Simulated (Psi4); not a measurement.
**SOF2 (thionyl fluoride): HF/aug-cc-pVDZ**

What is the vertical ionisation energy of SOF2 (thionyl fluoride) at HF/aug-cc-pVDZ? 

The results are computed with Psi4 1.11.

2 further runs of the same task are left out: 2 set aside as unsound or not needed.

**What is known from experiment.**

Rotational spectroscopy of the gas gives, in the A-reduction, $A = 8614.8$ MHz, $B = 8356.95$ MHz and $C = 4952.94$ MHz, as compiled in a reference work [4]. These constants include vibrational averaging, which usually leaves them a few tenths of a percent below those of the static equilibrium structure. That difference far exceeds the last digits quoted, so a calculation without vibrational corrections should not be judged by them.

The molecule is pyramidal, with sulfur at the apex. Compiled bond lengths are $141.2$ pm for S–O [1] and $1.585 \pm 0.005$ Å for S–F [2]. The F–S–O angle is $106.8^\circ$ [1] and the F–S–F angle $92.8 \pm 1^\circ$ [2]. A rigid molecule built from these four values, with the most abundant isotopes, reproduces the three rotational constants to roughly $0.1\,\%$. This shows that the figures are mutually consistent, but not that they are independent.

The total dipole moment is $1.63$ D, also a compiled value [3]. By symmetry it lies in the mirror plane that contains the S–O bond.

The F 1s binding energy depends most on an outside calibration. Gas-phase photoelectron spectroscopy with Mg K$\alpha$ radiation puts it at $693.6$ eV, on a scale where F 1s of CHF$_3$ lies at $694.4$ eV [5]. Any revision of that reference moves the value equally. A Hartree–Fock orbital energy omits the relaxation around the core hole and so overestimates the binding energy.

Sources

[1] a printed reference work, on bond angles and electron pair repulsion in molecules
[2] a printed reference work, on bond lengths and angles of inorganic molecules
[3] a printed reference work, on dielectric and dipole properties of inorganic substances
[4] a printed reference work, on rotational and centrifugal distortion constants of asymmetric rotors
[5] a printed reference work, on fluorine core-level binding energies from photoelectron spectroscopy

The runs below aren't set against these values.

## 1. The structure to begin with

SOF2 has 4 atoms, charge 0, and is taken as a singlet. As SMILES, `O=S(F)F`. The coordinates come from a PBE0-D4/def2-TZVP relaxation.

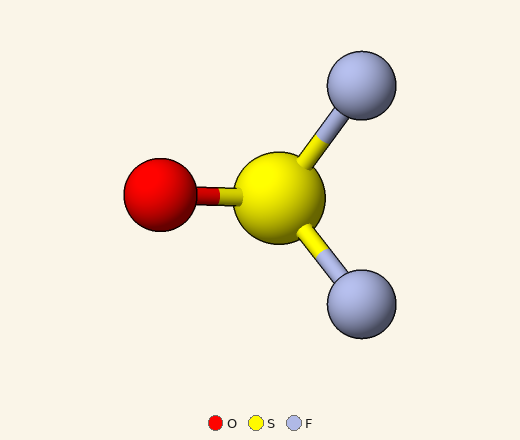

The structure, seen from a chosen angle (oxygen red, sulfur yellow, fluorine light blue).

## 2. Energy and forces at HF/aug-cc-pVDZ

f2os.json

```json
{
  "schema_name": "qcschema_input",
  "schema_version": 1,
  "molecule": {
    "schema_name": "qcschema_molecule",
    "schema_version": 2,
    "symbols": ["O", "S", "F", "F"],
    "geometry": [1.76198064, 0.12585576, -1.92336325, -0.28591556, -0.80540127, -0.46430571, -2.12480805, 1.51971775, 0.00075589, 0.64874298, -0.84017224, 2.38691307],
    "molecular_charge": 0,
    "molecular_multiplicity": 1,
    "fix_symmetry": "c1",
    "fix_com": true,
    "fix_orientation": true
  },
  "driver": "gradient",
  "model": {
    "method": "scf",
    "basis": "aug-cc-pVDZ"
  },
  "keywords": {
    "puream": true,
    "e_convergence": 1e-09,
    "d_convergence": 1e-08,
    "scf_type": "pk",
    "scf_properties": ["WIBERG_LOWDIN_INDICES", "MAYER_INDICES", "MULLIKEN_CHARGES"]
  }
}
```

Command:

```sh
$ psi4 --qcschema f2os.json -n 1 --memory 1600MB
```

stdout:

```text
[...]
  Running in c1 symmetry.
[...]
  Nuclear repulsion =  193.929517276310008
[...]
  Multiplicity = 1
[...]
  Nalpha       = 21
  Nbeta        = 21
[...]
    Number of basis functions: 96
[...]
   @RHF iter   1:  -671.08755620206193   -4.46918e-02   6.38045e-03 DIIS/ADIIS
[...]
   @RHF iter  12:  -671.23816867519713   -6.36646e-12   5.01611e-09 DIIS
[...]
    Orbital Energies [Eh]
    ---------------------
    Doubly Occupied:
       1A    -92.267287     2A    -26.379018     3A    -26.378997
       4A    -20.620492     5A     -9.238306     6A     -6.920282
       7A     -6.919692     8A     -6.915799     9A     -1.721147
      10A     -1.661236    11A     -1.466338    12A     -0.990901
      13A     -0.823699    14A     -0.797846    15A     -0.773741
      16A     -0.721965    17A     -0.709149    18A     -0.686567
      19A     -0.609305    20A     -0.560675    21A     -0.498150
[...]
  @RHF Final Energy:  -671.23816867519713
   => Energetics <=
    Nuclear Repulsion Energy =            193.9295172763100084
    One-Electron Energy =               -1315.0141876827101441
    Two-Electron Energy =                 449.8465017312029772
    Total Energy =                       -671.2381686751971301
[...]
 Multipole Moments:
 ------------------------------------------------------------------------------------
     Multipole            Electronic (a.u.)      Nuclear  (a.u.)        Total (a.u.)
 ------------------------------------------------------------------------------------
 L = 1.  Multiply by 2.5417464519 to convert [e a0] to [Debye]
 Dipole X            :          3.2164011           -3.7633895           -0.5469883
 Dipole Y            :          5.1401065           -5.7636646           -0.6235582
 Dipole Z            :          1.3456493           -1.3267767            0.0188726
 Magnitude           :                                                    0.8296850
[...]
  Mulliken Charges: (a.u.)
   Center  Symbol    Alpha    Beta     Spin     Total
       1     O     4.39959  4.39959  0.00000 -0.79919
       2     S     7.00910  7.00910  0.00000  1.98179
       3     F     4.79565  4.79565  0.00000 -0.59130
       4     F     4.79565  4.79565  0.00000 -0.59130
   Total alpha = 21.00000, Total beta = 21.00000, Total charge = -0.00000
  Mayer Bond Indices:
[...]
  -Total Gradient:
     Atom            X                  Y                   Z
    ------   -----------------  -----------------  -----------------
       1       -0.008976222483    -0.004896972739     0.005605774062
       2        0.008547986974     0.009626990610    -0.000450626090
       3        0.001046221301    -0.003080653687    -0.001860295340
       4       -0.000617985795    -0.001649364183    -0.003294852634
[...]
```

The result, in JSON:

```text
{
 "driver": "gradient",
 "model": {
  "method": "scf",
  "basis": "aug-cc-pVDZ"
 },
 "success": true,
 "return_result": [-0.008976222482897644, -0.004896972739329708, 0.005605774062101554, 0.008547986973635568, 0.009626990609553632, -0.0004506260899594522, 0.0010462213014618693, -0.0030806536870501, -0.001860295339932913, -0.0006179857949190348, -0.0016493641834203297, -0.003294852634001033],
 "properties": {
  "calcinfo_nbasis": 96,
  "calcinfo_nmo": 96,
  "calcinfo_nalpha": 21,
  "calcinfo_nbeta": 21,
  "calcinfo_natom": 4,
  "nuclear_repulsion_energy": 193.92951727631,
  "return_energy": -671.2381686751971,
  "return_gradient": [-0.008976222482897644, -0.004896972739329708, 0.005605774062101554, 0.008547986973635568, 0.009626990609553632, -0.0004506260899594522, 0.0010462213014618693, -0.0030806536870501, -0.001860295339932913, -0.0006179857949190348, -0.0016493641834203297, -0.003294852634001033],
  "scf_one_electron_energy": -1315.0141876827101,
  "scf_two_electron_energy": 449.846501731203,
  "scf_dipole_moment": [-0.5469883257422135, -0.6235581714460112, 0.01887257893546579],
  "scf_total_energy": -671.2381686751971,
  "scf_total_gradient": [-0.008976222482897644, -0.004896972739329708, 0.005605774062101554, 0.008547986973635568, 0.009626990609553632, -0.0004506260899594522, 0.0010462213014618693, -0.0030806536870501, -0.001860295339932913, -0.0006179857949190348, -0.0016493641834203297, -0.003294852634001033],
  "scf_iterations": 12
 }
}
```

Run time: 24 s. Hardware: 1 thread of Intel Xeon Platinum 8259CL at 2.50GHz (Skylake/Cascade Lake), shared host; peak memory 0.45 GiB.

## 3. The doublet cation, same level

calc.py

```python
import psi4

psi4.set_memory(1600000000)
psi4.set_num_threads(1)
psi4.set_output_file('run.log', False)

molecule = psi4.geometry("""
1 2
O      1.76198064     0.12585576    -1.92336325
S     -0.28591556    -0.80540127    -0.46430571
F     -2.12480805     1.51971775     0.00075589
F      0.64874298    -0.84017224     2.38691307
units bohr
symmetry c1
""")

options = {'basis': 'aug-cc-pVDZ', 'reference': 'uhf', 'puream': True, 'e_convergence': 1e-09, 'd_convergence': 1e-08, 'scf_type': 'pk', 'maxiter': 100}
psi4.set_options(options)

e, wfn = psi4.gradient('hf', molecule=molecule, return_wfn=True)
psi4.oeprop(wfn, 'MAYER_INDICES', 'DIPOLE', 'LOWDIN_CHARGES')
print('gradient / Eh bohr^-1')
print(e.np.round(6))
print(f'energy = {wfn.energy():.10f} Eh')
```

Command:

```sh
$ python calc.py
```

run.log:

```text
[...]
  Running in c1 symmetry.
[...]
  Nuclear repulsion =  193.929517276310037
[...]
  Multiplicity = 2
[...]
  Nalpha       = 21
  Nbeta        = 20
[...]
    Number of basis functions: 96
[...]
   @UHF iter   1:  -670.53526630532042    5.07598e-01   7.31458e-03 DIIS/ADIIS
[...]
   @UHF iter  21:  -670.81773705035062   -7.16227e-12   9.90804e-09 DIIS
[...]
   @S^2 Observed:                7.890792248E-01
[...]
    Orbital Energies [Eh]
    ---------------------
    Alpha Occupied:
       1A    -92.587770     2A    -26.672600     3A    -26.672581
       4A    -21.053909     5A     -9.560226     6A     -7.244342
       7A     -7.239269     8A     -7.236302     9A     -2.013997
      10A     -1.942792    11A     -1.884616    12A     -1.305799
      13A     -1.136917    14A     -1.114984    15A     -1.100266
      16A     -1.035313    17A     -1.006897    18A     -0.984137
      19A     -0.961221    20A     -0.944343    21A     -0.856155
    Alpha Virtual:
      22A     -0.187790    23A     -0.142851    24A     -0.090318
      25A     -0.086243    26A     -0.051243    27A     -0.040869
[...]
  @UHF Final Energy:  -670.81773705035062
   => Energetics <=
    Nuclear Repulsion Energy =            193.9295172763100368
    One-Electron Energy =               -1301.8163163676872500
    Two-Electron Energy =                 437.0690620410266547
    Total Energy =                       -670.8177370503506154
  UHF NO Occupations:
  HONO-2 :   19  A 1.9985461
  HONO-1 :   20  A 1.9845130
[...]
  -Total Gradient:
     Atom            X                  Y                   Z
    ------   -----------------  -----------------  -----------------
       1       -0.096200730658    -0.045627450094     0.066691712214
       2        0.113958038812     0.009136136847    -0.123438789054
       3       -0.024598380556     0.031615209481     0.014850527727
       4        0.006841072402     0.004876103765     0.041896549115
[...]
 Multipole Moments:
 ------------------------------------------------------------------------------------
     Multipole            Electronic (a.u.)      Nuclear  (a.u.)        Total (a.u.)
 ------------------------------------------------------------------------------------
 L = 1.  Multiply by 2.5417464519 to convert [e a0] to [Debye]
 Dipole X            :         -0.6109215            0.6345250            0.0236035
 Dipole Y            :         -0.1749628           -0.4738255           -0.6487884
 Dipole Z            :          0.5369162           -1.2061231           -0.6692069
 Magnitude           :                                                    0.9323740
[...]
```

On the terminal:

```text
gradient / Eh bohr^-1
[[-0.096201 -0.045627  0.066692]
 [ 0.113958  0.009136 -0.123439]
 [-0.024598  0.031615  0.014851]
 [ 0.006841  0.004876  0.041897]]
energy = -670.8177370504 Eh
```

Run time: 26 s. Hardware: 1 thread of Intel Xeon Platinum 8259CL at 2.50GHz (Skylake/Cascade Lake), shared host; peak memory 0.45 GiB.

## 4. What came out

At HF/aug-cc-pVDZ:

| quantity | value |
| --- | --- |
| singlet SOF2: total energy | -671.23817 Eh |
| singlet SOF2: dipole moment | 2.11 D |
| singlet SOF2: HOMO energy | -13.56 eV |
| singlet SOF2: LUMO energy | 1.82 eV |
| singlet SOF2: HOMO–LUMO gap | 15.37 eV |
| singlet SOF2: largest force on an atom | 0.662 eV/Å |
| doublet cation: total energy | -670.81774 Eh |
| doublet cation: HOMO energy (highest over α and β) | -23.30 eV |
| doublet cation: LUMO energy (lowest over α and β) | -9.44 eV |
| doublet cation: ⟨S²⟩ | 0.789 |
| doublet cation: largest force on an atom | 8.652 eV/Å |
| vertical ionisation energy (to the doublet cation) | 11.441 eV |

What this shows: The vertical ionisation energy comes to 11.44 eV (1104 kJ/mol). The largest force (singlet SOF2) is 0.66 eV/Å: the shape isn't a stationary point for this species at this level. −ε(HOMO) before ionisation, 13.56 eV, is 2.11 eV above this ionisation energy.
